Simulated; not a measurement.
# PO (Phosphorus monoxide): U-wB97X/STO-3G

Aim: the energy change on altering one bond length of PO (Phosphorus monoxide) at U-wB97X/STO-3G, from 2 runs. 

Program for the calculation: unnamed code.

48 further runs of the same task are left out: 7 that didn't finish, 41 set aside as unsound or not needed.

**What is known from experiment.**

Q: How long is the bond?
A: Ultraviolet spectroscopy gives an equilibrium length $r_e = 1.4759$ Å [6]. An older compiled distance is $147.4$ pm [5]. Another old value, $1.449$ Å [4], is too short: it disagrees with the rotational constant below, whereas $1.4759$ Å fits it.

Q: What is the rotational constant?
A: For $^{31}\mathrm{P}^{16}\mathrm{O}$ in its $X\,^2\Pi$ ground state, the compiled $B_e$ is $0.7337$ cm$^{-1}$ [1].

Q: How far is the ground state split?
A: The two components of $X\,^2\Pi$ lie $223.8$ cm$^{-1}$ apart, an old value read from the heads of electronic bands [8].

Q: How strongly does PO bind an electron?
A: Compiled electron affinities of the neutral radical are $1.092$ eV [3] and $1.11$ eV [2], the latter being the older value. Spin-orbit coupling lowers neutral PO by half the doublet splitting, so a calculation without it overestimates the affinity by roughly $0.01$ eV on this account.

Q: How strong is the bond?
A: The compiled bond energy is $141$ kcal/mol [7]. Zero-point vibration takes up roughly $2$ kcal/mol of the well depth, so a static calculation should give a larger figure than a dissociation energy counted from the lowest vibrational level.

Sources

[1] a printed reference work, on spectroscopic constants of diatomic molecules
[2] a printed reference work, on molecular dipole moments, polarizabilities and electron affinities
[3] a printed reference work, on electron affinities of atoms and small molecules
[4] a printed reference work, on dissociation energies and lengths of chemical bonds
[5] a printed reference work, on bond energies and lengths of gaseous monoxides
[6] a printed reference work, on gas-phase molecular structures of inorganic molecules
[7] a printed reference work, on lone pairs, electronegativity and diatomic bond energies
[8] a printed reference work, on spectroscopic constants of diatomic molecules

The runs below aren't set against these values.

## 1. Starting point

The species is PO (2 atoms), meant as a doublet with charge 0. As SMILES, `O=[P]`. The coordinates come from a GFN2-xTB relaxation.

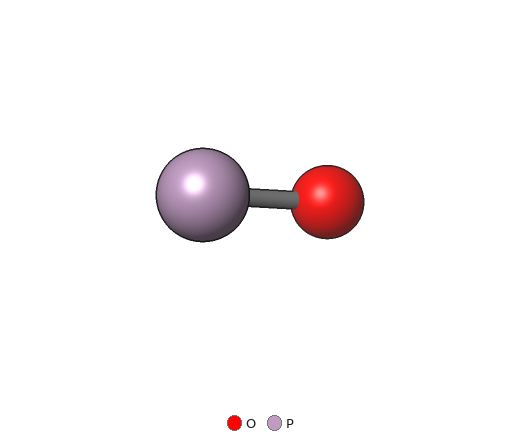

Viewed from a chosen angle; oxygen red, phosphorus pink.

## 2. The energy at U-wB97X/STO-3G

File run.yaml:

```yaml
crystal:
  periodic: [false, false, false]
  atoms:
    - {symbol: O, position_ang: [0.000000, 0.000000, 0.000000]}
    - {symbol: P, position_ang: [0.000000, 0.000000, 1.455090]}
basis:
  gaussian:
    orbitals: STO-3G
magnetization:
  spin_polarized: true
  initial_magnetization: 1
accuracy: high
hamiltonian:
  xc: {name: wB97X}
```

Run with:

```sh
dft run run.yaml --threads 1 --pin off --max-ram 2610MiB --events-out events.jsonl --progress --plain --runs-dir runs
```

Standard output:

```text
Warning: RAYON_NUM_THREADS=1 ignored (pool sized by the plan → 1); use --threads N
Functional definition: wB97X
  name "wB97X"
  parameter omega = 0.3/bohr
  parameter cx = 0.157706
  parameter cx1 = 0.726479
  parameter cx2 = 1.04760
  parameter cx3 = -5.70635
  parameter cx4 = 13.2794
  parameter css1 = -4.33879
  parameter css2 = 18.2308
  parameter css3 = -31.7430
  parameter css4 = 17.2901
  parameter cos1 = 2.37031
  parameter cos2 = -11.3995
  parameter cos3 = 6.58405
  parameter cos4 = -3.78132
  exchange = spin_sum(e_x_unif_sr(omega)*poly(b97_u_x, 1 - cx, cx1, cx2, cx3, cx4)) + cx*exact_x_sr(omega)
      + exact_x_lr(omega)
  correlation = spin_sum(e_c_pw_same_spin*poly(b97_u_same, 1, css1, css2, css3, css4))
      + integral(e_c_pw_opposite_spin*poly(b97_u_opposite, 1, cos1, cos2, cos3, cos4))
224 factors; integrals over basis functions are off by at most 1.2e-8 eV
90 factors; integrals over basis functions are off by at most 2.3e-9 eV
mean field evaluation 1: about -11196.6634 eV, gradient 1.8e1 eV
mean field evaluation 2: about -11192.7127 eV, gradient 3.5e1 eV
mean field evaluation 4: about -11199.2626 eV, gradient 1.4e-1 eV
mean field evaluation 8: about -11199.2575 eV, gradient 3.6e-2 eV
mean field evaluation 16: about -11199.2576 eV, gradient 2.4e-6 eV
mean field -11199.25763740 eV, -411.5651270451 hartree, gradient 3.9e-8 eV, S^2 0.750298; 0 other end points of the search recorded, 0 dependent functions left out
reference -11199.25763655 eV, -411.5651270137 hartree; 12, 11 occupied and 2, 3 virtual orbitals, 224 factors
Total energy: -11199.25763655 eV, -411.5651270137 hartree
```

Wall time 3.9 s (1 thread of Intel Xeon Platinum 8375C at 2.90GHz (Ice Lake), shared host); peak memory 0.28 GiB.

## 3. The distorted shape, same level

File molecule.yaml:

```yaml
crystal:
  periodic: [false, false, false]
  atoms:
    - {symbol: O, position_ang: [0.000000, 0.000000, -0.363810]}
    - {symbol: P, position_ang: [0.000000, 0.000000, 1.455090]}
basis:
  gaussian:
    orbitals: STO-3G
magnetization:
  spin_polarized: true
  initial_magnetization: 1
hamiltonian:
  xc: {name: wB97X}
accuracy: high
```

Run with:

```sh
dft run molecule.yaml --threads 1 --pin off --max-ram 2610MiB --events-out events.jsonl --progress --plain --runs-dir runs
```

Standard output, cut to the lines that bear on the results:

```text
Warning: RAYON_NUM_THREADS=1 ignored (pool sized by the plan → 1); use --threads N
[... 2 set-up lines as earlier in the session ...]
[...]
      + exact_x_lr(omega)
[...]
      + integral(e_c_pw_opposite_spin*poly(b97_u_opposite, 1, cos1, cos2, cos3, cos4))
224 factors; integrals over basis functions are off by at most 2.1e-8 eV
91 factors; integrals over basis functions are off by at most 2.1e-9 eV
[...]
mean field -11198.18785948 eV, -411.5258134315 hartree, gradient 4.1e-8 eV, S^2 1.422612; 1 other end points of the search recorded, 0 dependent functions left out
reference -11198.18785882 eV, -411.5258134074 hartree; 12, 11 occupied and 2, 3 virtual orbitals, 224 factors
Total energy: -11198.18785882 eV, -411.5258134074 hartree
```

It took 6 s on 1 thread of Intel Xeon Platinum 8375C at 2.90GHz (Ice Lake), shared host; peak memory 0.27 GiB.

## 4. What came out

At U-wB97X/STO-3G:

| quantity | value |
| --- | --- |
| first shape: total energy | -411.56513 Eh |
| first shape: ⟨S²⟩ | 0.750 |
| distorted shape: total energy | -411.52581 Eh |
| distorted shape: ⟨S²⟩ | 1.423 |
| energy change with the O1–P2 bond stretched from 1.455 to 1.819 Å | 1.070 eV |

What this shows: With the O1–P2 bond stretched from 1.455 to 1.819 Å the energy rises by 1.07 eV (25 kcal/mol). The first shape isn't relaxed at this level, so the change isn't measured from a minimum. The minimal basis adds a large error of its own. ⟨S²⟩ (distorted shape) is 1.42 where a pure doublet has 0.75: the reference is spin-contaminated.
